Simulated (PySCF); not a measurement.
# H2Se (hydrogen selenide): levels of theory compared

Aim: a comparison of 6 runs (B3LYP/6-31G*, CAM-B3LYP/6-31G*, BP86/def2-SVP, BLYP/aug-cc-pVDZ, B3LYP/def2-TZVP) of H2Se (hydrogen selenide). The job is set up through a Python script.

The results are computed with PySCF 2.14.0.

**Experimental background.**

All values here are for gaseous H₂Se and are taken from reference works.

Infrared spectroscopy gives the three fundamentals of the ground state, X ¹A₁: the symmetric stretch ν₁ at 2344.5 cm⁻¹, the bend ν₂ at 1034.2 cm⁻¹ and the antisymmetric stretch ν₃ at 2357.8 cm⁻¹ [1]. The two stretches are thus only 13.3 cm⁻¹ apart. These are observed transitions, not harmonic wavenumbers. Anharmonicity places the stretches roughly 90 cm⁻¹, and the bend roughly 20 cm⁻¹, below the harmonic values that a static calculation yields.

Infrared and microwave spectroscopy together give the ground-state rotational constants A₀ = 8.1703 cm⁻¹, B₀ = 7.7272 cm⁻¹ and C₀ = 3.9013 cm⁻¹ [1]. They are averaged over the zero-point vibration, which makes C₀ slightly smaller than the constant of the equilibrium geometry. The same techniques give a ground-state H–Se–H angle of 91° [1].

Other compiled structural data agree closely with this angle, at 91.0° [3] and 90.6° [5]. The Se–H bond length is listed as 1.46 Å [3] and as 1.47 Å [4]; the longer figure is an old one, and the usual length is 1.46 Å. The compiled angles and lengths describe the geometry well enough for a general check, but they are not a fine test of a calculated structure.

Ultraviolet absorption shows a diffuse A–X band with its maximum at 1970 Å [1], or about 6.3 eV. This is the position of greatest absorption, not the origin of the electronic transition. Rydberg series in the ultraviolet converge to a first ionisation potential of 9.881 eV [1]. Another compiled value for the first ionisation energy is 9.892 ± 0.005 eV [2], higher by 0.011 eV, or about twice the quoted uncertainty.

For the electric dipole moment, a compiled value of 0.4 D [3] is old and coarse. It is well below the usual value of about 0.63 D and is a poor reference for a calculated moment.

Sources

[1] a printed reference work, on molecular constants of electronic states of triatomic hydrides
[2] a printed reference work, on ionisation energies of gas-phase atoms and small molecules
[3] a printed reference work, on dipole moments and bond data of small molecules
[4] a printed reference work, on XH stretching frequencies of simple hydrides
[5] a printed reference work, on bond lengths and angles of gas-phase molecules

This is context; the session makes no direct comparison.

### 1 The molecule

H2Se has 3 atoms, charge 0, and is taken as a singlet. As SMILES, `[SeH2]`. The shape is that of a PBE0-D4/def2-TZVP optimisation.

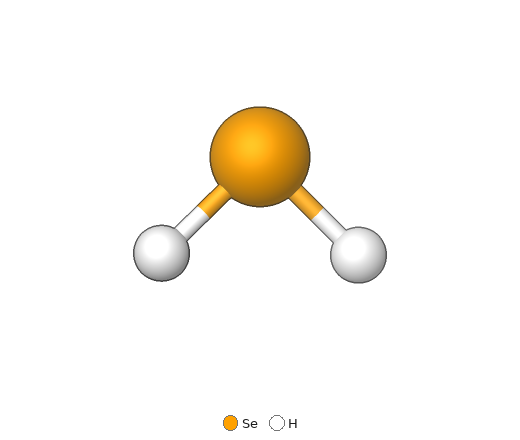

The structure, seen from a chosen angle (selenium orange, hydrogen white).

### 2 Energy and forces at B3LYP/6-31G(d) (spherical functions) (run 1)

The input, run.py:

```python
from pyscf import gto, dft

molecule = gto.Mole()
molecule.atom = '''
Se     1.059494    -0.519108     0.529482
H      0.085850     2.063354     0.271894
H     -1.145344    -1.544265    -0.801357
'''
molecule.basis = '6-31g*'
molecule.max_memory = 1860
molecule.unit = 'bohr'
molecule.verbose = 4
molecule.build()

calc0 = dft.RKS(molecule, xc='b3lyp')
calc0.conv_tol = 1e-10
calc0.grids.level = 5
calc0.kernel()
if not calc0.converged:
    calc0 = calc0.newton().run(calc0.mo_coeff, calc0.mo_occ)

energy = calc0.e_tot
print('E = %.10f Eh' % energy)
grad = calc0.nuc_grad_method().kernel()
calc0.analyze()
```

Launch:

```
$ OMP_NUM_THREADS=1 python run.py
```

The log of the run:

```text
PySCF version 2.14.0

[... 81 lines left out ...]
Nuclear Repulsion Energy =              24.784446583926503
[... 9 lines left out ...]
MO #4   energy= -52.1511069849714  occ= 2
[... 7 lines left out ...]
MO #12  energy= -2.10984908798121  occ= 2
[... 7 lines left out ...]
MO #20  energy= 0.0478419183947256 occ= 0
[... 7 lines left out ...]
MO #28  energy= 0.606357996029868  occ= 0
[... 7 lines left out ...]
MO #36  energy= 4.38336660933142   occ= 0
[... 42 lines left out ...]
Dipole moment(X, Y, Z, Debye): -0.82476,  0.40409, -0.41217
```

It took 3.6 s on 1 thread of Arm Neoverse V2, shared host; peak memory 0.4 GiB.

### 3 Energy and gradient at CAM-B3LYP/6-31G(d) (spherical functions) (run 2)

The input, run.py:

```python
import pyscf.grad
from pyscf import gto, dft

mol = gto.M(
    atom='''
Se   0.560660  -0.274700   0.280190
H    0.045430   1.091880   0.143880
H   -0.606090  -0.817190  -0.424060
''',
    max_memory=1860,
    spin=0,
    basis='6-31g*',
    verbose=4,
)

ks = dft.RKS(mol, xc='cam-b3lyp')
ks.grids.level = 5
ks.conv_tol = 1e-10
ks.kernel()
if not ks.converged:
    ks = ks.newton().run(ks.mo_coeff, ks.mo_occ)

e_tot = ks.e_tot
print('E = %.10f Eh' % e_tot)
grad = ks.Gradients().kernel()
ks.analyze()
```

Launch:

```
$ OMP_NUM_THREADS=1 python run.py
```

The log of the run:

```text
PySCF version 2.14.0

[... 81 lines left out ...]
Nuclear Repulsion Energy =              24.784445222650948
[... 9 lines left out ...]
MO #4   energy= -52.2125916917066  occ= 2
[... 7 lines left out ...]
MO #12  energy= -2.18357067933034  occ= 2
[... 7 lines left out ...]
MO #20  energy= 0.101265794323866  occ= 0
[... 7 lines left out ...]
MO #28  energy= 0.667838627254376  occ= 0
[... 7 lines left out ...]
MO #36  energy= 4.45898932924479   occ= 0
[... 42 lines left out ...]
Dipole moment(X, Y, Z, Debye): -0.86013,  0.42142, -0.42985
```

It took 5.4 s on 1 thread of Arm Neoverse V2, shared host; peak memory 0.4 GiB.

Runs 3 to 5 aren't shown in full; the table further down has their settings and results.

### 4 Energy and gradient at B3LYP/def2-TZVP (run 6)

The input, run.py:

```python
# [SeH2]
from pyscf import gto, dft

system = gto.Mole()
system.atom = [
    ('Se', (0.560660, -0.274700, 0.280190)),
    ('H', (0.045430, 1.091880, 0.143880)),
    ('H', (-0.606090, -0.817190, -0.424060)),
]
system.basis = 'def2-tzvp'
system.verbose = 4
system.max_memory = 1860
system.build()

calc0 = dft.RKS(system)
calc0.xc = 'b3lyp'
calc0.grids.level = 5
calc0.conv_tol = 1e-10
calc0.kernel()
if not calc0.converged:
    calc0 = calc0.newton().run(calc0.mo_coeff, calc0.mo_occ)

energy = calc0.e_tot
print('E = %.10f Eh' % energy)
grad = calc0.nuc_grad_method().kernel()
calc0.analyze()
```

Launch:

```
$ OMP_NUM_THREADS=1 python run.py
```

The log of the run:

```text
PySCF version 2.14.0

[... 85 lines left out ...]
DFT Exchange-Correlation Energy =      -87.902260005886916
[... 13 lines left out ...]
MO #12  energy= -2.115087627918    occ= 2
[... 11 lines left out ...]
MO #24  energy= 0.219994485082399  occ= 0
[... 11 lines left out ...]
MO #36  energy= 1.12751324508964   occ= 0
[... 11 lines left out ...]
MO #48  energy= 1.88793545871287   occ= 0
[... 11 lines left out ...]
MO #60  energy= 6.60362254460877   occ= 0
[... 66 lines left out ...]
Dipole moment(X, Y, Z, Debye): -0.59054,  0.28933, -0.29512
```

It took 5.7 s on 1 thread of Arm Neoverse V2, shared host; peak memory 0.59 GiB.

### 5 All runs side by side

| run | level | Cartesian functions | energy (Eh) | dipole moment (D) | HOMO energy (eV) | LUMO energy (eV) | wall time |
| --- | --- | --- | --- | --- | --- | --- | --- |
| 1 | B3LYP/6-31G* (spherical functions) | no | -2402.482052 | 1.01 | -6.72 | 0.06 | 3.6 s |
| 2 | CAM-B3LYP/6-31G* (spherical functions) | no | -2402.564701 | 1.05 | -8.29 | 1.47 | 5.4 s |
| 3 | B3LYP/6-31G* (Cartesian functions) | yes | -2402.489438 | 1.01 | -6.72 | 0.06 | 3.6 s |
| 4 | BP86/def2-SVP | no | -2402.729340 | 0.90 | -5.78 | -0.65 | 3.3 s |
| 5 | BLYP/aug-cc-pVDZ | no | -2402.752891 | 0.63 | -5.79 | -1.07 | 5.1 s |
| 6 | B3LYP/def2-TZVP | no | -2402.789243 | 0.72 | -6.86 | -0.20 | 5.7 s |

### 6 What came out

```
                       quantity           value
            run 6: total energy  -2402.78924 Eh
           run 6: dipole moment          0.72 D
             run 6: HOMO energy        -6.86 eV
             run 6: LUMO energy        -0.20 eV
           run 6: HOMO–LUMO gap         6.66 eV
run 6: largest force on an atom      0.098 eV/Å
```

**Reading.** The dipole moment (its size) runs from 0.63 D (BLYP/aug-cc-pVDZ) to 1.05 D (CAM-B3LYP/6-31G*). The two ends differ in method and basis. The HOMO–LUMO gap runs from 4.72 eV (BLYP/aug-cc-pVDZ) to 9.76 eV (CAM-B3LYP/6-31G*). Totals of different functionals can't be ranked against each other. All runs together took 27 s, the longest 5.7 s.
